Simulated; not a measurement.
# P2 (diphosphorus) at 6 levels

Wanted: a comparison of 6 runs (HF/STO-3G, HF/3-21G, PBE0/6-31+G*, MP2/def2-SVP, CCSD(T)/def2-TZVP, FCI/STO-6G) of P2 (diphosphorus). 

The results are computed with an electronic-structure code.

3 further runs of the same task are left out: 3 set aside as unsound or not needed.

**What is known from experiment.**

Diphosphorus, P₂: measured properties of the free molecule

All the values here are for P₂ in the gas and are taken from reference works.

Spectroscopy gives the geometry and the vibration of the molecule in its electronic ground state, X ¹Σg⁺. Ultraviolet spectroscopy puts the equilibrium P–P distance at 1.8931 Å [8]. Other compiled equilibrium distances are 1.8939 Å [5] and 1.89 Å [7], so the two more closely quoted lengths differ by 0.0008 Å. The harmonic vibrational constant ωₑ is given as 780.89 cm⁻¹ [5] and 780.8 cm⁻¹ [7]. Both are harmonic constants, to be compared with a calculated harmonic frequency; the observed fundamental lies a few cm⁻¹ lower because the bond is anharmonic.

Ionisation of the neutral molecule requires 10.53 eV [9] or 10.56 eV [7], a difference of 0.03 eV.

For dissociation into two phosphorus atoms, the energy D₀ of the ground state is 5.031 eV [5]. A second compilation gives a dissociation energy of 5.03 eV [6], and a third gives a P–P bond energy of 117 kcal/mol [4], or about 5.1 eV. D₀ is counted from the lowest vibrational level, so the well depth from a static calculation has to be reduced by the zero-point energy, about 0.05 eV, before the two are compared.

Thermochemical data give the enthalpy of formation of the gas from white phosphorus. The compiled values are 144.0 ± 2 kJ/mol at 298.15 K [3] and 143.65 ± 2.1 kJ/mol [1], which agree well within their uncertainties. An older value, 33.82 kcal/mol at 298.15 K [2], is lower by roughly 2 kJ/mol. White phosphorus is not the most stable form of the element, and a calculation that takes black phosphorus as its reference should give a larger enthalpy of formation.

Sources

[1] a printed reference work, on standard thermodynamic properties of minerals and elements
[2] a printed reference work, on heats and free energies of formation of compounds
[3] a printed reference work, on standard thermochemical values of elements and compounds
[4] a printed reference work, on lone pairs, electronegativity and diatomic bond energies
[5] a printed reference work, on spectroscopic constants of diatomic molecules
[6] a printed reference work, on electron affinities and diatomic molecule dissociation energies
[7] a printed reference work, on atomic polarizabilities and spectroscopic constants of diatomic molecules
[8] a printed reference work, on gas-phase molecular structures of inorganic molecules
[9] a printed reference work, on ionic radii, ionisation potentials and electron affinities

The runs below aren't set against these values.

### 1 The system as given

The species is P2 (2 atoms), meant as a singlet with charge 0. SMILES: `P#P`. Geometry: the measured bond length.

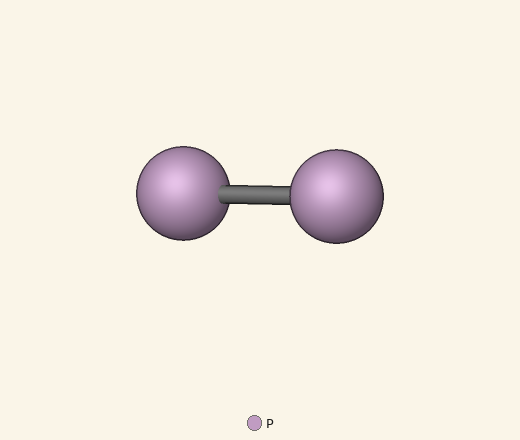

Viewed from a chosen angle; phosphorus pink.

### 2 Energy and forces at HF/STO-3G (run 1)

in.yaml reads:

```yaml
crystal:
  periodic: [false, false, false]
  atoms:
    - {symbol: P, position_ang: [0.000000, 0.000000, 0.000000]}
    - {symbol: P, position_ang: [0.000000, 0.000000, 1.893400]}
basis:
  gaussian: {orbitals: STO-3G}
hamiltonian: {xc: hf}
accuracy: high
output: {forces: true, orbitals: {seedname: orbitals}}
```

The run is started by

```sh
$ dft run in.yaml --threads 1 --pin off --max-ram 2610MiB --events-out events.jsonl --progress --plain --runs-dir runs
```

What it wrote:

```text
Warning: RAYON_NUM_THREADS=1 ignored (pool sized by the plan → 1); use --threads N
Functional definition: HF
  name "HF"
  exchange = exact_x
  correlation = 0
299 factors; integrals over basis functions are off by at most 6.0e-9 eV
mean field evaluation 1: about -18333.8311 eV, gradient 1.7e0 eV
mean field evaluation 2: about -18333.8303 eV, gradient 1.7e0 eV
mean field evaluation 4: about -18333.8323 eV, gradient 1.2e-1 eV
mean field evaluation 8: about -18333.8323 eV, gradient 1.8e-8 eV
mean field -18333.83229095 eV, -673.7559095744 hartree, gradient 1.8e-8 eV, S^2 0.000000; 0 other end points of the search recorded, 0 dependent functions left out
the calculation of the forces begins
reference -18333.83229095 eV, -673.7559095744 hartree; 15, 15 occupied and 3, 3 virtual orbitals, 299 factors
Total energy: -18333.83229095 eV, -673.7559095744 hartree
Atom 0 at     0.000000     0.000000     0.000000 Å, force     0.000000    -0.000000     4.821475 eV/Å
Atom 1 at     0.000000     0.000000     1.893400 Å, force    -0.000000     0.000000    -4.821475 eV/Å
Dipole moment:    -0.000000     0.000000     0.000000 e Å
```

It took 0.12 s on 1 thread of Arm Neoverse V2, shared host.

### 3 Energy and gradient at HF/3-21G (run 2)

Changes to in.yaml since step 2:

```diff
@@ -6,3 +6,3 @@
 basis:
-  gaussian: {orbitals: STO-3G}
+  gaussian: {orbitals: 3-21G.json}
 hamiltonian: {xc: hf}
```

The basis set 3-21G is read from a file made from the Basis Set Exchange's data (not shown).

The run is started by

```sh
$ dft run in.yaml --threads 1 --pin off --max-ram 2610MiB --events-out events.jsonl --progress --plain --runs-dir runs
```

What it wrote:

```text
Warning: RAYON_NUM_THREADS=1 ignored (pool sized by the plan → 1); use --threads N
[... 4 set-up lines as earlier in the session ...]
528 factors; integrals over basis functions are off by at most 2.3e-9 eV
mean field evaluation 1: about -18448.5547 eV, gradient 4.7e0 eV
mean field evaluation 2: about -18448.5620 eV, gradient 4.8e0 eV
mean field evaluation 4: about -18448.6746 eV, gradient 2.6e-1 eV
mean field evaluation 8: about -18448.6747 eV, gradient 4.4e-5 eV
mean field -18448.67469924 eV, -677.9762902361 hartree, gradient 5.4e-9 eV, S^2 0.000000; 0 other end points of the search recorded, 0 dependent functions left out
the calculation of the forces begins
reference -18448.67469924 eV, -677.9762902361 hartree; 15, 15 occupied and 11, 11 virtual orbitals, 528 factors
Total energy: -18448.67469924 eV, -677.9762902361 hartree
Atom 0 at     0.000000     0.000000     0.000000 Å, force     0.000000     0.000000    -1.426487 eV/Å
Atom 1 at     0.000000     0.000000     1.893400 Å, force    -0.000000    -0.000000     1.426487 eV/Å
Dipole moment:     0.000000     0.000000     0.000000 e Å
```

It took 0.18 s on 1 thread of Arm Neoverse V2, shared host.

Run 3 isn't shown in full; the table further down has it.

### 4 Energy and gradient at MP2/def2-SVP (run 4)

run.yaml reads:

```yaml
crystal:
  periodic: [false, false, false]
  atoms:
    - {symbol: P, position_ang: [0.000000, 0.000000, 0.000000]}
    - {symbol: P, position_ang: [0.000000, 0.000000, 1.893400]}
basis:
  gaussian: {orbitals: def2-SVP}
accuracy: high
output: {forces: true, orbitals: {seedname: orbitals}}
correlation: {method: mp2, frozen_orbitals: {P: 5}}
```

The run is started by

```sh
$ dft run run.yaml --threads 1 --pin off --max-ram 2610MiB --events-out events.jsonl --progress --plain --runs-dir runs
```

What it wrote (excerpt; [...] marks lines left out):

```text
Warning: RAYON_NUM_THREADS=1 ignored (pool sized by the plan → 1); use --threads N
[... 2 set-up lines as earlier in the session ...]
[...]
582 factors; integrals over basis functions are off by at most 3.0e-9 eV
[...]
mean field -18537.62901882 eV, -681.2453011853 hartree, gradient 1.1e-8 eV, S^2 0.000000; 0 other end points of the search recorded, 0 dependent functions left out; unrestricted orbitals would lower it
[...]
10 core orbitals not correlated: weight in the atoms' cores, before any rotation towards them, 1.000 or more for the frozen orbitals, at most 0.000 for the correlated occupied ones
reference -18537.62901882 eV, -681.2453011853 hartree; 5, 5 occupied and 21, 21 virtual orbitals, 582 factors
second order -6.10424235 eV of doubles, -0.00000000 eV of singles
[...]
Total energy: -18543.73326117 eV, -681.4696279541 hartree
Atom 0 at     0.000000     0.000000     0.000000 Å, force    -0.000000     0.000000    -1.205750 eV/Å
Atom 1 at     0.000000     0.000000     1.893400 Å, force     0.000000    -0.000000     1.205750 eV/Å
Dipole moment:    -0.000000    -0.000000     0.000000 e Å
```

Wall time 0.34 s (1 thread of Arm Neoverse V2, shared host).

Run 5 isn't shown in full; the table further down has it.

### 5 Energy and forces at FCI/STO-6G (density fitting with def2-universal-jkfit) (run 6)

run.yaml reads:

```yaml
crystal:
  periodic: [false, false, false]
  atoms:
    - symbol: P
      position_ang: [0.000000, 0.000000, 0.000000]
    - symbol: P
      position_ang: [0.000000, 0.000000, 1.893400]
basis:
  gaussian:
    orbitals: STO-6G.json
    fitting: {mean_field: def2-universal-jkfit}
hamiltonian:
  pseudopotentials: {relativity: none}
correlation:
  method: fci
  electrons: all
accuracy: high
output: {forces: true, orbitals: {seedname: orbitals}}
```

The basis set STO-6G is read from a file made from the Basis Set Exchange's data (not shown).

The run is started by

```sh
$ dft run run.yaml --threads 1 --pin off --max-ram 2610MiB --events-out events.jsonl --progress --plain --runs-dir runs
```

What it wrote (excerpt; [...] marks lines left out):

```text
Warning: RAYON_NUM_THREADS=1 ignored (pool sized by the plan → 1); use --threads N
[... 2 set-up lines as earlier in the session ...]
[...]
256 factors; integrals over basis functions are off by at most 1.8e-4 eV
[...]
mean field -18476.46396047 eV, -678.9975267500 hartree, gradient 9.9e-10 eV, S^2 0.000000; 0 other end points of the search recorded, 0 dependent functions left out; unrestricted orbitals would lower it
[...]
unrestricted determinant -18477.60610786 eV, -679.0394998926 hartree, S^2 1.2039
reference -18476.46396047 eV, -678.9975267500 hartree; 15, 15 occupied and 3, 3 virtual orbitals, 256 factors
state -18480.58328859 eV, -679.1489092665 hartree
[...]
Total energy: -18480.58328859 eV, -679.1489092665 hartree
Atom 0 at     0.000000     0.000000     0.000000 Å, force    -0.000000    -0.000000     0.213240 eV/Å
Atom 1 at     0.000000     0.000000     1.893400 Å, force     0.000000     0.000000    -0.213240 eV/Å
Dipole moment:     0.000000     0.000000     0.000000 e Å
```

It took 1.2 s on 1 thread of Arm Neoverse V2, shared host.

### 6 The series

```csv
run,level,frozen core orbitals,energy (Eh),dipole moment (D),HOMO energy (eV),LUMO energy (eV),wall time
1,HF/STO-3G,–,-673.755910,0.00,-5.77,6.32,0.12 s
2,HF/3-21G,–,-677.976290,0.00,-10.48,0.32,0.18 s
3,PBE0/6-31+G* (spherical functions),–,-682.390104,0.00,-8.22,-2.71,1.6 s
4,MP2/def2-SVP,10,-681.469628,0.00,-10.06,0.87,0.34 s
5,CCSD(T)/def2-TZVP,10,-681.793583,0.00,-10.06,0.63,6.9 s
6,FCI/STO-6G (density fitting with def2-universal-jkfit),0,-679.148909,0.00,–,–,1.2 s
```

### 7 Results

```
                                 quantity          value
                      run 6: total energy  -679.14891 Eh
run 6: dipole moment (correlated density)         0.00 D
                run 6: correlation energy     -151.4 mEh
          run 6: largest force on an atom     0.213 eV/Å
```

In words: Over runs 1, 2, 3 the HOMO–LUMO gap runs from 5.52 eV (PBE0/6-31+G*) to 12.09 eV (HF/STO-3G). The two ends differ in method and basis. In runs 4, 5 the log says that unrestricted orbitals would lower the reference, so the values rest on an unstable closed-shell determinant (other closed-shell runs at this shape may share the fault). In runs 1, 6 the basis is minimal, so the values are rough. All runs together took 10 s, the longest 6.9 s.
